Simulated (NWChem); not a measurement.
**CH3Br (bromomethane) at 4 levels**

We compute a comparison of 4 runs (HF/STO-3G, HF/3-21G, B3LYP/6-31G*) of CH3Br (bromomethane). 

The results are computed with NWChem 7.3.0.

2 further runs of the same task are left out: 2 that didn't finish.

**What is known from experiment.**

Bromomethane is a symmetric top of C₃ᵥ symmetry, in which a polar single bond along the threefold axis joins a methyl group to bromine. The values below are compiled ones from reference works, and serve as a guide rather than as a fine test of a calculation.

The length of the C–Br bond is given as 1.939 Å from spectroscopy [6], as 1.936 Å in an older literature value [7] and as 193 pm [5]. The rotational constant B, perpendicular to the axis, is 9568.19 MHz [12]; the ground-state B₀ of 0.319160 cm⁻¹ [1] is the same result in other units. Its size fits the isotopologue with ⁷⁹Br, whose mass is the one to use in a comparison.

The polarity of the bond shows in the gas-phase dipole moment, listed as 1.82 D [2], 1.822 D [3] and 1.81 D [4]. The mean polarisability is 5.51 × 10⁻²⁴ cm³, an older value [17].

Infrared spectroscopy of the gas gives all six fundamentals. The C–Br stretch ν₃ lies at 611 cm⁻¹, the methyl rock ν₆ at 953.8 cm⁻¹, and the symmetric and degenerate methyl deformations ν₂ and ν₅ at 1305.1 and 1443.1 cm⁻¹ [1]. The symmetric and degenerate C–H stretches, ν₁ and ν₄, are at 2972 and 3056.3 cm⁻¹ [1]. These are observed, anharmonic frequencies: harmonic ones would be higher, by roughly 4 % for the C–H stretches and by only 1 or 2 % for the C–Br stretch.

Breaking the C–Br bond to give CH₃ and Br takes 294 kJ/mol [5]. A static well depth computed without spin-orbit coupling should be larger, for two reasons. The molecule loses roughly 17 kJ/mol of zero-point energy on dissociation, and spin-orbit coupling lowers the free bromine atom by roughly 15 kJ/mol.

The standard enthalpy of formation of the gas is −35.5 kJ/mol in one reference work [10] and −35.4 kJ/mol in another [11]. An older compilation has −8.4 kcal/mol at 298 K, or about −35 kJ/mol, and −4.72 kcal/mol at 0 K [9]. The two temperatures thus differ by 3.7 kcal/mol, and a computed value has to be matched to the right one. By convention the standard state of bromine at 298 K is the liquid, not gaseous Br₂.

The lone pairs on bromine govern the remaining energies. The first ionisation potential is 10.54 eV, a literature value quoted in a reference work [16], and the proton affinity is 664.2 kJ/mol [8]. In the ultraviolet, the A–X absorption is a continuum with its maximum at 49000 cm⁻¹ [1]; this is the top of a broad band, not an adiabatic excitation energy.

Methyl proton shifts of 2.69 ppm [13], 2.7 ppm [14] and, relative to tetramethylsilane, 2.68 ppm [15] are also tabulated. They are probably solution values, and so are doubtful as data for the free molecule.

Sources

[1] a printed reference work, on electronic states and constants of methyl halide molecules
[2] a printed reference work, on dipole moments of bonds and organic groups
[3] a printed reference work, on permittivity and dipole moments of gases
[4] a printed reference work, on selected electric dipole moments of small molecules
[5] a printed reference work, on naming, properties and preparation of alkyl halides
[6] a printed reference work, on bond lengths and angles of small carbon compounds
[7] a printed reference work, on hydrolysis kinetics and structure of acyl halides
[8] a printed reference work, on gas-phase proton affinities of small molecules
[9] a printed reference work, on thermochemical properties of small carbon compounds
[10] a printed reference work, on standard thermodynamic properties of carbon compounds
[11] a printed reference work, on standard thermodynamic properties of chemical substances
[12] a printed reference work, on rotational energy levels of symmetric rotor molecules
[13] a printed reference work, on organic acidities, proton shifts and infrared bands
[14] a printed reference work, on proton NMR shifts, units and azeotrope tables
[15] a printed reference work, on proton NMR chemical shifts and substituent effects
[16] a printed reference work, on ion-molecule reactions of neopentane with additives
[17] a printed reference work, on dielectric and polar properties of organic molecules

This is context; the session makes no direct comparison.

**1. Starting point**

The species is CH3Br (5 atoms), meant as a singlet with charge 0. As SMILES, `CBr`. The shape is that of a PBE0-D4/def2-TZVP optimisation.

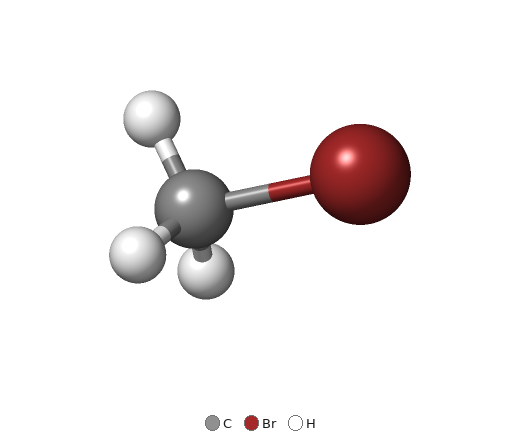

The structure, seen from a chosen angle (carbon grey, bromine red, hydrogen white).

**2. Energy and forces at HF/STO-3G (run 1)**

Contents of run.py:

```python
from ase import Atoms
from ase.calculators.nwchem import NWChem

atoms = Atoms('CBrHHH', positions=[
    [-0.106300, 0.123600, 0.088400],
    [1.001100, -1.164400, -0.833200],
    [0.516500, 0.973700, 0.351300],
    [-0.506300, -0.354100, 0.978000],
    [-0.905000, 0.421200, -0.584500],
])

calc = NWChem(
    label='ch3br',
    theory='scf',
    memory='2200 mb',
    basis='STO-3G',
    basispar='spherical bse',
    scf={'nopen': '0', 'rhf': None, 'thresh': '1e-08', 'maxiter': '80'},
)
atoms.calc = calc

forces = atoms.get_forces()
print("Total energy (eV):", round(atoms.get_potential_energy(), 6))
print("forces (eV/A):")
for s, f in zip(atoms.symbols, forces):
    print(f"{s:2s} {f[0]:10.5f} {f[1]:10.5f} {f[2]:10.5f}")
print("dipole (e A):", atoms.get_dipole_moment().round(4))
```

Command:

```sh
$ export ASE_NWCHEM_COMMAND="nwchem PREFIX.nwi > PREFIX.nwo"
$ python run.py
```

Output:

```text
Total energy (eV): -70309.128347
forces (eV/A):
C     0.76038   -0.87783   -0.62272
Br   -0.30565    0.35522    0.25397
H    -0.22137    0.11853    0.11513
H    -0.13164    0.23474    0.06135
H    -0.10171    0.16928    0.19227
dipole (e A): [-0.2003  0.2329  0.1667]
```

The calculator wrote ch3br.nwi:

```
title "ch3br"

permanent_dir ch3br

scratch_dir ch3br

start ch3br

geometry units angstrom nocenter noautosym noautoz
  C  -1.0630000000000001e-01 1.2360000000000000e-01 8.8400000000000006e-02
  Br 1.0011000000000001e+00 -1.1644000000000001e+00 -8.3320000000000005e-01
  H  5.1649999999999996e-01 9.7370000000000001e-01 3.5130000000000000e-01
  H  -5.0629999999999997e-01 -3.5410000000000003e-01 9.7799999999999998e-01
  H  -9.0500000000000003e-01 4.2120000000000002e-01 -5.8450000000000002e-01
end

memory 2200 mb

basis spherical bse noprint
   * library STO-3G
end

scf
  nopen 0
  rhf
  thresh 1e-08
  maxiter 80
end

task scf gradient
```

ch3br.nwo:

```text
Northwest Computational Chemistry Package (NWChem) 7.3.0
             --------------------------------------------------------

           Job information
           ---------------

    nwchem branch   = 7.3.0
    use scalapack   = T
    input           = ch3br.nwi
    prefix          = ch3br.
    data base       = ch3br/ch3br.db
    status          = startup
    nproc           =        1

           Memory information
           ------------------

[... 5 lines left out ...]
    hardfail = no
[... 126 lines left out ...]
         Quadratically convergent ROHF
[... 15 lines left out ...]
       Final RHF  results
[... 4 lines left out ...]
      Two-electron energy =   1119.670562219750
[... 35 lines left out ...]
                       ROHF Final Molecular Orbital Analysis
[... 164 lines left out ...]
                 ----------------------------------------
                 |  Time  |  1-e(secs)   |  2-e(secs)   |
                 ----------------------------------------
                 |  CPU   |       0.00   |       0.41   |
                 ----------------------------------------
                 |  WALL  |       0.00   |       0.41   |
                 ----------------------------------------

 Task  times  cpu:        1.8s     wall:        1.8s
 Total times  cpu:        1.8s     wall:        1.8s
```

Wall time 3.3 s (1 thread of Intel Xeon Platinum 8259CL at 2.50GHz (Skylake/Cascade Lake), shared host); peak memory 0.099 GiB.

**3. Energy and forces at HF/3-21G (run 2)**

Contents of run.py:

```python
from ase import Atoms
from ase.calculators.nwchem import NWChem

atoms = Atoms(['C', 'Br', 'H', 'H', 'H'], positions=[
    [-0.106300, 0.123600, 0.088400],
    [1.001100, -1.164400, -0.833200],
    [0.516500, 0.973700, 0.351300],
    [-0.506300, -0.354100, 0.978000],
    [-0.905000, 0.421200, -0.584500],
])

calc = NWChem(
    label='nw',
    theory='scf',
    memory='2200 mb',
    basis='3-21G',
    basispar='spherical bse',
    scf={'nopen': '0', 'rhf': None, 'thresh': '1e-08', 'maxiter': '80', 'print': 'low'},
)
atoms.calc = calc

forces = atoms.get_forces()
print(f"energy = {atoms.get_potential_energy():.6f} eV")
print("forces (eV/A):")
for s, f in zip(atoms.symbols, forces):
    print(f"{s:2s} {f[0]:10.5f} {f[1]:10.5f} {f[2]:10.5f}")
```

Command:

```sh
$ export ASE_NWCHEM_COMMAND="nwchem PREFIX.nwi > PREFIX.nwo"
$ python run.py
```

Output:

```text
energy = -70734.424834 eV
forces (eV/A):
C    -0.81525    0.95306    0.68597
Br    0.75030   -0.87289   -0.62478
H    -0.29413   -0.27110   -0.05955
H     0.10387    0.24533   -0.30246
H     0.25526   -0.05446    0.30077
```

The calculator wrote nw.nwi:

```
title "nw"

permanent_dir nw

scratch_dir nw

start nw

geometry units angstrom nocenter noautosym noautoz
  C  -1.0630000000000001e-01 1.2360000000000000e-01 8.8400000000000006e-02
  Br 1.0011000000000001e+00 -1.1644000000000001e+00 -8.3320000000000005e-01
  H  5.1649999999999996e-01 9.7370000000000001e-01 3.5130000000000000e-01
  H  -5.0629999999999997e-01 -3.5410000000000003e-01 9.7799999999999998e-01
  H  -9.0500000000000003e-01 4.2120000000000002e-01 -5.8450000000000002e-01
end

memory 2200 mb

basis spherical bse noprint
   * library 3-21G
end

scf
  nopen 0
  rhf
  thresh 1e-08
  maxiter 80
  print low
end

task scf gradient
```

nw.nwo:

```text
Northwest Computational Chemistry Package (NWChem) 7.3.0
             --------------------------------------------------------

           Job information
           ---------------

    nwchem branch   = 7.3.0
    use scalapack   = T
    input           = nw.nwi
    prefix          = nw.
    data base       = nw/nw.db
    status          = startup
    nproc           =        1

           Memory information
           ------------------

[... 5 lines left out ...]
    hardfail = no
[... 103 lines left out ...]
       Final RHF  results
[... 3 lines left out ...]
      One-electron energy =  -3801.419459940527
[... 1 line left out ...]
 Nuclear repulsion energy =     89.459749693584
[... 6 lines left out ...]
                         RHF ENERGY GRADIENTS

    atom               coordinates                        gradient
                 x          y          z           x          y          z
   1 C      -0.200878   0.233570   0.167052    0.015854  -0.018534  -0.013340
   2 Br      1.891805  -2.200397  -1.574520   -0.014591   0.016975   0.012150
   3 H       0.976043   1.840026   0.663861    0.005720   0.005272   0.001158
   4 H      -0.956768  -0.669152   1.848152   -0.002020  -0.004771   0.005882
   5 H      -1.710202   0.795953  -1.104545   -0.004964   0.001059  -0.005849

 Task  times  cpu:        2.2s     wall:        2.2s
 Total times  cpu:        2.2s     wall:        2.2s
```

It took 3.6 s on 1 thread of Intel Xeon Platinum 8259CL at 2.50GHz (Skylake/Cascade Lake), shared host; peak memory 0.099 GiB.

Run 3 isn't shown in full; the table further down has it.

**4. Energy and forces at B3LYP/6-31G(d) (Cartesian functions) (run 4)**

Contents of m1.nw:

```
start m1
title "CH3Br"
memory total 2200 mb

geometry units angstrom noautosym nocenter noautoz
 C    -0.106300    0.123600    0.088400
 Br    1.001100   -1.164400   -0.833200
 H     0.516500    0.973700    0.351300
 H    -0.506300   -0.354100    0.978000
 H    -0.905000    0.421200   -0.584500
end

basis
 * library 6-31G*
end

dft
 xc b3lyp
 grid xfine
 convergence energy 1e-08
 iterations 100
 mulliken
 print medium
end

task dft gradient
```

Command:

```sh
$ nwchem m1.nw > m1.out
```

Output:

```text
[...]
          Wavefunction type:  closed shell.
          No. of atoms     :     5
          No. of electrons :    44
[...]
          Charge           :     0
          Spin multiplicity:     1
[...]
          AO basis - number of functions:    56
[...]
              XC Information
              --------------
                         B3LYP Method XC Potential
                     Hartree-Fock (Exact) Exchange  0.200
                        Slater Exchange Functional  0.800 local
                    Becke 1988 Exchange Functional  0.720 non-local
              Lee-Yang-Parr Correlation Functional  0.810
                  VWN I RPA Correlation Functional  0.190 local
[...]
 d= 0,ls=0.0,diis     1  -2613.7626659688 -2.70D+03  1.26D-02  1.43D+00     2.6
[...]
 d= 0,ls=0.0,diis     8  -2613.7951778642  4.05D-11  1.15D-06  5.11D-09    14.7
         Total DFT energy =    -2613.795177864166
      One electron energy =    -3812.693655431989
           Coulomb energy =     1207.269912105617
    Exchange-Corr. energy =      -97.831184231378
 Nuclear repulsion energy =       89.459749693584
[...]
  wavefunction    = closed shell
                         DFT ENERGY GRADIENTS
    atom               coordinates                        gradient
                 x          y          z           x          y          z
   1 C      -0.200878   0.233570   0.167052    0.004259  -0.005047  -0.003688
   2 Br      1.891805  -2.200397  -1.574520   -0.006959   0.008098   0.005797
   3 H       0.976043   1.840026   0.663861   -0.000342  -0.001944  -0.000876
   4 H      -0.956768  -0.669152   1.848152    0.001186   0.000044  -0.001830
   5 H      -1.710202   0.795953  -1.104545    0.001856  -0.001151   0.000596
[...]
```

Wall time 20 s (1 thread of Intel Xeon Platinum 8259CL at 2.50GHz (Skylake/Cascade Lake), shared host); peak memory 0.12 GiB.

**5. All runs side by side**

```csv
run,level,iteration cap,module,energy (Eh),dipole moment (D),HOMO energy (eV),LUMO energy (eV),wall time
1,HF/STO-3G,80,scf,-2583.812831,1.68,-8.35,9.84,3.3 s
2,HF/3-21G,80,scf,-2599.442188,–,–,–,3.6 s
3,B3LYP/6-31G* (spherical functions),100,dft,-2613.785911,2.01,-7.56,0.08,18 s
4,B3LYP/6-31G* (Cartesian functions),100,dft,-2613.795178,2.01,-7.56,0.07,20 s
```

**6. Results**

| quantity | value |
| --- | --- |
| run 4: total energy | -2613.79518 Eh |
| run 4: dipole moment | 2.01 D |
| run 4: HOMO energy | -7.56 eV |
| run 4: LUMO energy | 0.07 eV |
| run 4: HOMO–LUMO gap | 7.63 eV |
| run 4: largest force on an atom | 0.625 eV/Å |

**Reading.** Over runs 1, 3, 4 the dipole moment (its size) runs from 1.68 D (HF/STO-3G) to 2.01 D (B3LYP/6-31G*). The two ends differ in method and basis. Over runs 1, 3, 4 the HOMO–LUMO gap runs from 7.63 eV (B3LYP/6-31G*) to 18.19 eV (HF/STO-3G). In run 1 the basis is minimal, so the values are rough. All runs together took 45 s, the longest 20 s.
